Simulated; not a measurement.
# SiH2 (SMILES [SiH2]) at CCSDT/3-21G

What is the energy change on altering one bond length of SiH2 at CCSDT/3-21G? 

The results are computed with an electronic-structure code.

61 further runs of the same task are left out: 61 set aside as unsound or not needed.

**What is known from experiment.**

Silylene is a bent molecule with a singlet ground state, in which silicon keeps a lone pair of largely s character and binds the two hydrogens mainly through its p orbitals, so that the H–Si–H angle lies close to a right angle. Reference works give this angle as 92.5° [1] and, for the effective r₀ structure, 92.1° [4]; the Si–H bond length is given as 0.1516 nm [1].

The compiled rotational constants of the ground vibrational level are A₀ = 8.096 cm⁻¹, B₀ = 7.021 cm⁻¹ and C₀ = 3.700 cm⁻¹ [4]. Zero-point motion lowers them slightly, by roughly 2% or less, from the constants of the static equilibrium geometry.

The lone pair also governs the lowest singlet excitation, Ã ¹B₁ ← X̃¹A₁, which promotes one of its electrons into the empty out-of-plane p orbital. Laser-induced fluorescence in silane or disilane plasmas uses excitation at 580 nm [5]. This wavelength pumps a single vibronic band, and is neither an absorption maximum nor a vertical excitation energy.

For the energy of forming the molecule from the elements, a reference work gives an enthalpy of 273 ± 2 kJ/mol for the singlet at 298 K [3]. Older compiled values are lower: kinetic work is quoted at 243, 248, 254 ± 5 and 256 ± 5 kJ/mol [1], and another compilation gives 245.2 ± 15 kJ/mol at 298 K [2]. Later work supports a value near 273 kJ/mol, which is therefore the one to set beside a calculation. The comparison requires the singlet state, since the triplet lies well above it. As compiled figures, these values suit a general check of structure and energetics better than a fine test of method.

Sources

[1] a printed reference work, on structures and heats of formation of silylenes
[2] a printed reference work, on heats of formation of free radicals
[3] a printed reference work, on enthalpies of formation of free radicals
[4] a printed reference work, on rotational constants and geometry of small molecules
[5] a printed reference work, on laser-induced fluorescence detection of plasma species

The runs below aren't set against these values.

## (1) Starting point

The species is SiH2 (3 atoms), meant as a singlet with charge 0. As SMILES, `[SiH2]`. The shape is that of a PBE0-D4/def2-TZVP optimisation.

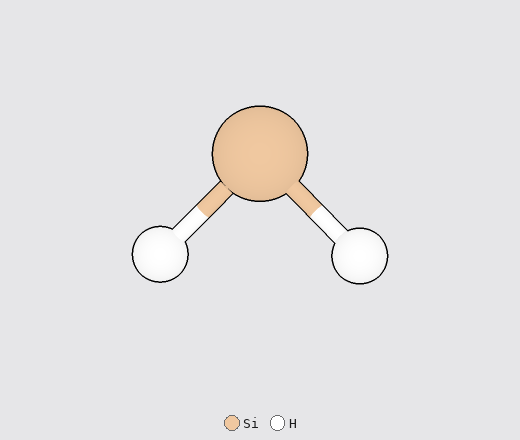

Viewed from a chosen angle; silicon light orange, hydrogen white.

## (2) The energy at CCSDT/3-21G

Input file in.yaml:

```yaml
crystal:
  periodic: [false, false, false]
  atoms:
    - symbol: Si
      position_ang: [-0.491200, 0.468600, -0.213600]
    - symbol: H
      position_ang: [0.840300, 0.578600, 0.522500]
    - symbol: H
      position_ang: [-0.349100, -1.047200, -0.308900]
basis:
  gaussian:
    orbitals: 3-21G.json
correlation:
  method: ccsdt
  frozen_orbitals: {H: 0, Si: 5}
accuracy: high
scf:
  omitted_lower_state_checks: [cluster_reference, increment]
```

The basis set 3-21G is read from a file made from the Basis Set Exchange's data (not shown).

The run is started by

```
dft run in.yaml --threads 1 --pin off --max-ram 2610MiB --events-out events.jsonl --progress --plain --runs-dir runs
```

What it wrote:

```text
Warning: RAYON_NUM_THREADS=1 ignored (pool sized by the plan → 1); use --threads N
Functional definition: HF
  name "HF"
  exchange = exact_x
  correlation = 0
these checks for a lower state are left out or cut short: cluster_reference, increment
330 factors; integrals over basis functions are off by at most 2.8e-9 eV
mean field evaluation 1: about -7849.8880 eV, gradient 5.2e0 eV
mean field evaluation 2: about -7849.8882 eV, gradient 5.2e0 eV
mean field evaluation 4: about -7850.0509 eV, gradient 2.8e-1 eV
mean field evaluation 8: about -7850.0515 eV, gradient 3.8e-7 eV
mean field -7850.05145520 eV, -288.4840700225 hartree, gradient 9.1e-9 eV, S^2 0.000000; 0 other end points of the search recorded, 0 dependent functions left out; unrestricted orbitals would lower it
5 core orbitals not correlated: weight in the atoms' cores, before any rotation towards them, 1.000 or more for the frozen orbitals, at most 0.000 for the correlated occupied ones
reference -7850.05145520 eV, -288.4840700225 hartree; 3, 3 occupied and 9, 9 virtual orbitals, 330 factors
second order -1.21380553 eV of doubles, -0.00000000 eV of singles
cycle   1  -1.55042859 eV  change   -3.4e-1 eV  update   5.8e-2
cycle   2  -1.76355939 eV  change   -2.1e-1 eV  update   2.8e-2
cycle   3  -1.77249648 eV  change   -8.9e-3 eV  update   7.7e-3
cycle   4  -1.77393886 eV  change   -1.4e-3 eV  update   2.7e-3
cycle   5  -1.77284432 eV  change    1.1e-3 eV  update   1.1e-3
cycle   6  -1.77313596 eV  change   -2.9e-4 eV  update   4.4e-4
cycle   7  -1.77322082 eV  change   -8.5e-5 eV  update   1.2e-4
cycle   8  -1.77315649 eV  change    6.4e-5 eV  update   3.1e-5
cycle   9  -1.77316706 eV  change   -1.1e-5 eV  update   9.6e-6
cycle  10  -1.77316936 eV  change   -2.3e-6 eV  update   3.3e-6
cycle  11  -1.77317017 eV  change   -8.1e-7 eV  update   9.3e-7
cycle  12  -1.77316995 eV  change    2.2e-7 eV  update   2.6e-7
cycle  13  -1.77316989 eV  change    5.9e-8 eV  update   9.8e-8
cycle  14  -1.77316993 eV  change   -3.9e-8 eV  update   3.1e-8
cycle  15  -1.77316996 eV  change   -3.2e-8 eV  update   2.3e-8
cycle  16  -1.77316986 eV  change    1.0e-7 eV  update   6.8e-8
cycle  17  -1.77316981 eV  change    4.2e-8 eV  update   3.6e-8
cycle  18  -1.77316979 eV  change    2.8e-8 eV  update   1.2e-8
cycle  19  -1.77316978 eV  change    5.9e-9 eV  update   3.2e-9
cycle  20  -1.77316978 eV  change   -1.5e-9 eV  update   2.1e-9
cycle  21  -1.77316978 eV  change  -8.0e-10 eV  update   1.1e-9
cycle  22  -1.77316978 eV  change  -2.4e-10 eV  update  3.5e-10
Total energy: -7851.82462498 eV, -288.5492328101 hartree
Checks for a lower state left out: cluster_reference, increment
```

It took 0.32 s on 1 thread of Arm Neoverse V1, shared host.

## (3) The distorted shape at the same level

Input file run.yaml:

```yaml
crystal:
  periodic: [false, false, false]
  atoms:
    - {symbol: Si, position_ang: [-0.824035, 0.441103, -0.397603]}
    - {symbol: H, position_ang: [0.840300, 0.578600, 0.522500]}
    - {symbol: H, position_ang: [-0.681935, -1.074697, -0.492903]}
basis:
  gaussian: {orbitals: 3-21G.json}
correlation: {method: ccsdt, frozen_orbitals: {H: 0, Si: 5}}
accuracy: high
scf: {omitted_lower_state_checks: [cluster_reference, increment]}
```

The basis set 3-21G is read from a file made from the Basis Set Exchange's data (not shown).

The run is started by

```
dft run run.yaml --threads 1 --pin off --max-ram 2610MiB --events-out events.jsonl --progress --plain --runs-dir runs
```

What it wrote:

```text
Warning: RAYON_NUM_THREADS=1 ignored (pool sized by the plan → 1); use --threads N
[... 4 set-up lines as earlier in the session ...]
these checks for a lower state are left out or cut short: cluster_reference, increment
328 factors; integrals over basis functions are off by at most 4.0e-9 eV
mean field evaluation 1: about -7849.2022 eV, gradient 5.7e0 eV
mean field evaluation 2: about -7849.2019 eV, gradient 5.7e0 eV
mean field evaluation 4: about -7849.4089 eV, gradient 4.1e-1 eV
mean field evaluation 8: about -7849.4105 eV, gradient 3.7e-7 eV
mean field -7849.41046544 eV, -288.4605140834 hartree, gradient 1.5e-8 eV, S^2 0.000000; 0 other end points of the search recorded, 0 dependent functions left out; unrestricted orbitals would lower it
5 core orbitals not correlated: weight in the atoms' cores, before any rotation towards them, 1.000 or more for the frozen orbitals, at most 0.000 for the correlated occupied ones
reference -7849.41046544 eV, -288.4605140834 hartree; 3, 3 occupied and 9, 9 virtual orbitals, 328 factors
second order -1.31465034 eV of doubles, -0.00000000 eV of singles
cycle   1  -1.69782322 eV  change   -3.8e-1 eV  update   6.7e-2
cycle   2  -1.97518516 eV  change   -2.8e-1 eV  update   3.3e-2
cycle   3  -1.98492356 eV  change   -9.7e-3 eV  update   7.6e-3
cycle   4  -1.98737102 eV  change   -2.4e-3 eV  update   2.4e-3
cycle   5  -1.98605761 eV  change    1.3e-3 eV  update   9.7e-4
cycle   6  -1.98617598 eV  change   -1.2e-4 eV  update   4.3e-4
cycle   7  -1.98637046 eV  change   -1.9e-4 eV  update   1.9e-4
cycle   8  -1.98622189 eV  change    1.5e-4 eV  update   7.5e-5
cycle   9  -1.98623802 eV  change   -1.6e-5 eV  update   2.5e-5
cycle  10  -1.98624924 eV  change   -1.1e-5 eV  update   9.3e-6
cycle  11  -1.98625177 eV  change   -2.5e-6 eV  update   3.6e-6
cycle  12  -1.98624902 eV  change    2.7e-6 eV  update   1.3e-6
cycle  13  -1.98624919 eV  change   -1.7e-7 eV  update   4.5e-7
cycle  14  -1.98624925 eV  change   -6.0e-8 eV  update   1.4e-7
cycle  15  -1.98624927 eV  change   -1.5e-8 eV  update   5.1e-8
cycle  16  -1.98624928 eV  change   -7.7e-9 eV  update   3.0e-8
cycle  17  -1.98624926 eV  change    1.3e-8 eV  update   1.6e-8
cycle  18  -1.98624887 eV  change    4.0e-7 eV  update   1.1e-7
cycle  19  -1.98624862 eV  change    2.5e-7 eV  update   4.6e-8
cycle  20  -1.98624858 eV  change    4.1e-8 eV  update   1.1e-8
cycle  21  -1.98624857 eV  change    3.0e-9 eV  update   3.8e-9
cycle  22  -1.98624858 eV  change   -1.4e-9 eV  update   1.5e-9
cycle  23  -1.98624858 eV  change  -6.6e-11 eV  update  5.6e-10
Total energy: -7851.39671401 eV, -288.5335073722 hartree
Checks for a lower state left out: cluster_reference, increment
```

It took 0.34 s on 1 thread of Arm Neoverse V1, shared host.

## (4) Results

Level: CCSDT/3-21G, 5 core orbitals frozen.

```
                                                          quantity          value
                                         first shape: total energy  -288.54923 Eh
          first shape: correlation energy (5 core orbitals frozen)      -65.2 mEh
                                        first shape: T1 diagnostic          0.011
                                     distorted shape: total energy  -288.53351 Eh
      distorted shape: correlation energy (5 core orbitals frozen)      -73.0 mEh
                                    distorted shape: T1 diagnostic          0.015
energy change with the Si1–H2 bond stretched from 1.525 to 1.907 Å       0.428 eV
```

With the Si1–H2 bond stretched from 1.525 to 1.907 Å the energy rises by 0.43 eV (9.9 kcal/mol). The first shape isn't relaxed at this level, so the change isn't measured from a minimum. The restricted solution (first shape) is unstable to spin breaking: an unrestricted one lies lower. The restricted solution (distorted shape) is unstable to spin breaking: an unrestricted one lies lower.
